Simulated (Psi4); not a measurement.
# GeH4 (germane): MP3/def2-TZVP

Aim: the vertical singlet–triplet gap of GeH4 (germane) at MP3/def2-TZVP, from 2 runs. 

Program for the calculation: Psi4 1.11.

3 further runs of the same task are left out: 2 that didn't finish, 1 set aside as unsound or not needed.

**What is known from experiment.**

All the values below are taken from reference works and serve as general checks on a calculation rather than fine tests.

The Ge-H bond length of the tetrahedral molecule is given as 1.5251 Å, from infrared and Raman spectroscopy [2], and as 1.527 Å [1]. The two differ by about 0.002 Å, so either can serve as the reference for a computed geometry.

The fundamentals from vibrational spectroscopy are ν1 (a1) at 2106 cm⁻¹, ν2 (e) at 930.9 cm⁻¹, ν3 (t2) at 2113.6 cm⁻¹ and ν4 (t2) at 819.3 cm⁻¹ [3]. The antisymmetric stretch is also listed at 2114 cm⁻¹ [1]. In these older values the two stretches lie about 8 cm⁻¹ apart; later high-resolution work puts them closer still, within roughly 1 cm⁻¹, so their order is a poor test of a harmonic calculation. Against a static calculation, zero-point motion lengthens the bond by roughly 0.01 Å, and anharmonicity lowers the stretching fundamentals by roughly 80 cm⁻¹ from their harmonic values.

Soft X-ray absorption shows Ge 3p excitation lines at 124.7 and 129.7 eV [4]. These compare with energies of core-excited states, not with ground-state orbital energies.

The ⁷³Ge NMR shift is −283.7 ppm relative to Me4Ge [5], probably measured in the liquid or in solution rather than in the gas, so it is only a rough guide for the free molecule; a computed counterpart needs the shielding of both molecules at the same level of theory.

Two energies call for caution. The proton affinity, for formation of GeH5⁺, is 166.2 kcal/mol from work of 1980 [6]; it is tied to the scale of its time, and the later scale is higher. The first ionisation potential is listed as 11.33 eV [6], an old onset value well above the adiabatic threshold of about 10.5 eV from later photoionisation work, and it is not a sound reference for an adiabatic calculation.

Sources

[1] a printed reference work, on XH stretching frequencies of simple hydrides
[2] a printed reference work, on gas-phase molecular structures, bond lengths and angles
[3] a printed reference work, on vibrational frequencies of small polyatomic molecules
[4] a printed reference work, on synchrotron absorption and photoionization spectroscopy of molecules
[5] a printed reference work, on NMR chemical shifts of germanium, tin and lead
[6] a printed reference work, on gas-phase ion energetics and ionization potentials

The runs below aren't set against these values.

**1. Starting point**

GeH4: 5 atoms, total charge 0, spin state singlet. As SMILES, `[GeH4]`. Geometry: relaxed at PBE0-D4/def2-TZVP.

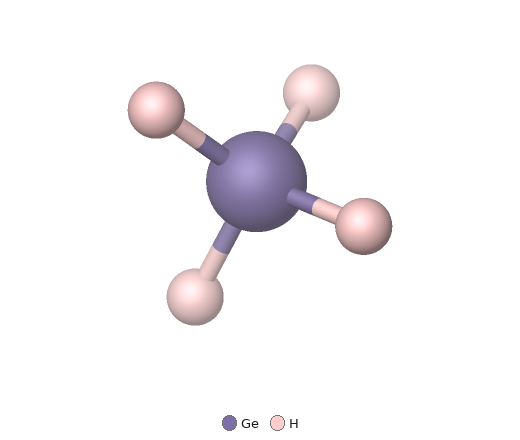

Viewed from a chosen angle; germanium purple, hydrogen pink.

**2. The energy at MP3/def2-TZVP**

Contents of geh4.xyz:

```xyz
5
GeH4
Ge     0.000100     0.000100     0.000000
H      1.148100    -0.756300     0.680600
H     -1.238800    -0.030000     0.904200
H     -0.329200    -0.669100    -1.340600
H      0.419800     1.455400    -0.244100
```

Contents of run.py:

```python
import psi4

psi4.set_memory('1600 MB')
psi4.set_num_threads(1)
psi4.set_output_file('psi4.out', False)

with open('geh4.xyz') as f:
    atoms = ''.join(f.readlines()[2:])
geom = psi4.geometry('0 1\n' + atoms + 'symmetry c1\nno_reorient\nno_com')

psi4.set_options({
    'puream': True,
    'e_convergence': 1e-09,
    'd_convergence': 1e-08,
    'scf_type': 'pk',
    'num_frozen_docc': 9,
    'mp_type': 'conv',
})

energy_value, wavefunction = psi4.energy('mp3/def2-TZVP', return_wfn=True)
print('E =', round(energy_value, 9))
for k, v in sorted(psi4.core.scalar_variables().items()):
    print(f'{k:45s} {v:18.10f}')
```

The run is started by

```bash
$ python run.py
```

psi4.out, shortened:

```text
[...]
  Running in c1 symmetry.
[...]
  Nuclear repulsion =   45.420424199804401
[...]
  Multiplicity = 1
[...]
  Nalpha       = 18
  Nbeta        = 18
[...]
    Number of basis functions: 72
[...]
   @RHF iter   1: -2076.29544601943508   -2.61463e+00   3.86456e-02 DIIS/ADIIS
[...]
   @RHF iter   9: -2077.67820116309122   -2.41016e-11   7.00147e-09 DIIS
[...]
    Orbital Energies [Eh]
    ---------------------
    Doubly Occupied:
       1A   -405.226008     2A    -52.135156     3A    -46.222628
       4A    -46.222628     5A    -46.222627     6A     -7.179440
       7A     -5.155070     8A     -5.155070     9A     -5.155069
      10A     -1.629346    11A     -1.629344    12A     -1.629342
      13A     -1.625656    14A     -1.625655    15A     -0.738083
      16A     -0.473240    17A     -0.473212    18A     -0.473199
[...]
  @RHF Final Energy: -2077.67820116309122
   => Energetics <=
    Nuclear Repulsion Energy =             45.4204241998044012
    One-Electron Energy =               -2988.2557002576804734
    Two-Electron Energy =                 865.1570748947846141
    Total Energy =                      -2077.6782011630912166
[...]
 Multipole Moments:
 ------------------------------------------------------------------------------------
     Multipole            Electronic (a.u.)      Nuclear  (a.u.)        Total (a.u.)
 ------------------------------------------------------------------------------------
 L = 1.  Multiply by 2.5417464519 to convert [e a0] to [Debye]
 Dipole X            :         -0.0056344            0.0058582            0.0002238
 Dipole Y            :         -0.0058913            0.0060471            0.0001558
 Dipole Z            :         -0.0002172            0.0001890           -0.0000282
 Magnitude           :                                                    0.0002741
[...]
	SCS-MP2 Total Energy (a.u.)        : -2077.93934330386492
	SOS-MP2 Total Energy (a.u.)        : -2077.93712767310490
[...]
	SOS-PI-MP2 Total Energy (a.u.)     : -2077.95704509695179
[...]
	MP2 Total Energy (a.u.)            : -2077.94377456538405
[...]
	SCS-MP3 Total Energy (a.u.)        : -2077.94190818886773
[...]
	MP3 Total Energy (a.u.)            : -2077.95403410539529
[...]
```

It took 6.9 s on 1 thread of AMD EPYC 7R43 (Zen 3), shared host; peak memory 0.37 GiB.

**3. The triplet at the same level**

Contents of job.dat:

```
memory 1600 MB

molecule m {
  0 3
  Ge     0.000100     0.000100     0.000000
  H      1.148100    -0.756300     0.680600
  H     -1.238800    -0.030000     0.904200
  H     -0.329200    -0.669100    -1.340600
  H      0.419800     1.455400    -0.244100
  units angstrom
  symmetry c1
  no_reorient
  no_com
}

set basis def2-TZVP
set reference uhf
set puream true
set e_convergence 1e-09
set d_convergence 1e-08
set scf_type pk
set num_frozen_docc 9
set maxiter 100
set mp_type conv

energy("mp3")
```

The run is started by

```bash
$ psi4 job.dat job.out -n 1
```

job.out, shortened:

```text
[...]
  Running in c1 symmetry.
[...]
  Nuclear repulsion =   45.420424199804401
[...]
  Multiplicity = 3
[...]
  Nalpha       = 19
  Nbeta        = 17
[...]
    Number of basis functions: 72
[...]
   @UHF iter   1: -2076.05710394171319   -2.37629e+00   3.79688e-02 ADIIS/DIIS
[...]
   @UHF iter  22: -2077.37249565951970   -8.18545e-12   7.96416e-09 DIIS
[...]
   @S^2 Observed:                2.005650160E+00
[...]
  @UHF Final Energy: -2077.37249565951970
   => Energetics <=
    Nuclear Repulsion Energy =             45.4204241998044012
    One-Electron Energy =               -2987.0142492771060461
    Two-Electron Energy =                 864.2213294177819307
    Total Energy =                      -2077.3724956595197000
  UHF NO Occupations:
  HONO-2 :   17  A 1.9977810
  HONO-1 :   18  A 1.0000000
[...]
 Multipole Moments:
 ------------------------------------------------------------------------------------
     Multipole            Electronic (a.u.)      Nuclear  (a.u.)        Total (a.u.)
 ------------------------------------------------------------------------------------
 L = 1.  Multiply by 2.5417464519 to convert [e a0] to [Debye]
 Dipole X            :         -0.2988018            0.0058582           -0.2929437
 Dipole Y            :         -0.0136418            0.0060471           -0.0075947
 Dipole Z            :          0.2136163            0.0001890            0.2138053
 Magnitude           :                                                    0.3627484
[...]
	SCS-MP2 Total Energy (a.u.)        : -2077.61967193085684
	SOS-MP2 Total Energy (a.u.)        : -2077.61405442818386
[...]
	SOS-PI-MP2 Total Energy (a.u.)     : -2077.63263587192705
[...]
	MP2 Total Energy (a.u.)            : -2077.63090693620461
[...]
	SCS-MP3 Total Energy (a.u.)        : -2077.62156383650290
[...]
	MP3 Total Energy (a.u.)            : -2077.63847455878931
[...]
```

Run time: 11 s. Hardware: 1 thread of AMD EPYC 7R43 (Zen 3), shared host; peak memory 0.37 GiB.

**4. Results**

Level: MP3/def2-TZVP, 9 core orbitals frozen.

| quantity | value |
| --- | --- |
| singlet: total energy | -2077.95403 Eh |
| singlet: HOMO energy (Hartree–Fock orbitals) | -12.88 eV |
| singlet: LUMO energy (Hartree–Fock orbitals) | 4.09 eV |
| singlet: HOMO–LUMO gap (Hartree–Fock orbitals) | 16.97 eV |
| singlet: correlation energy (9 core orbitals frozen) | -275.8 mEh |
| triplet: total energy | -2077.63847 Eh |
| triplet: HOMO energy (Hartree–Fock orbitals) (highest over α and β) | -3.81 eV |
| triplet: LUMO energy (Hartree–Fock orbitals) (lowest over α and β) | -2.79 eV |
| triplet: correlation energy (9 core orbitals frozen) | -266.0 mEh |
| triplet: ⟨S²⟩ of the reference determinant | 2.006 |
| vertical energy of the triplet above the singlet | 8.587 eV |

What this shows: At this shape the triplet lies 8.59 eV (198 kcal/mol) above the singlet.
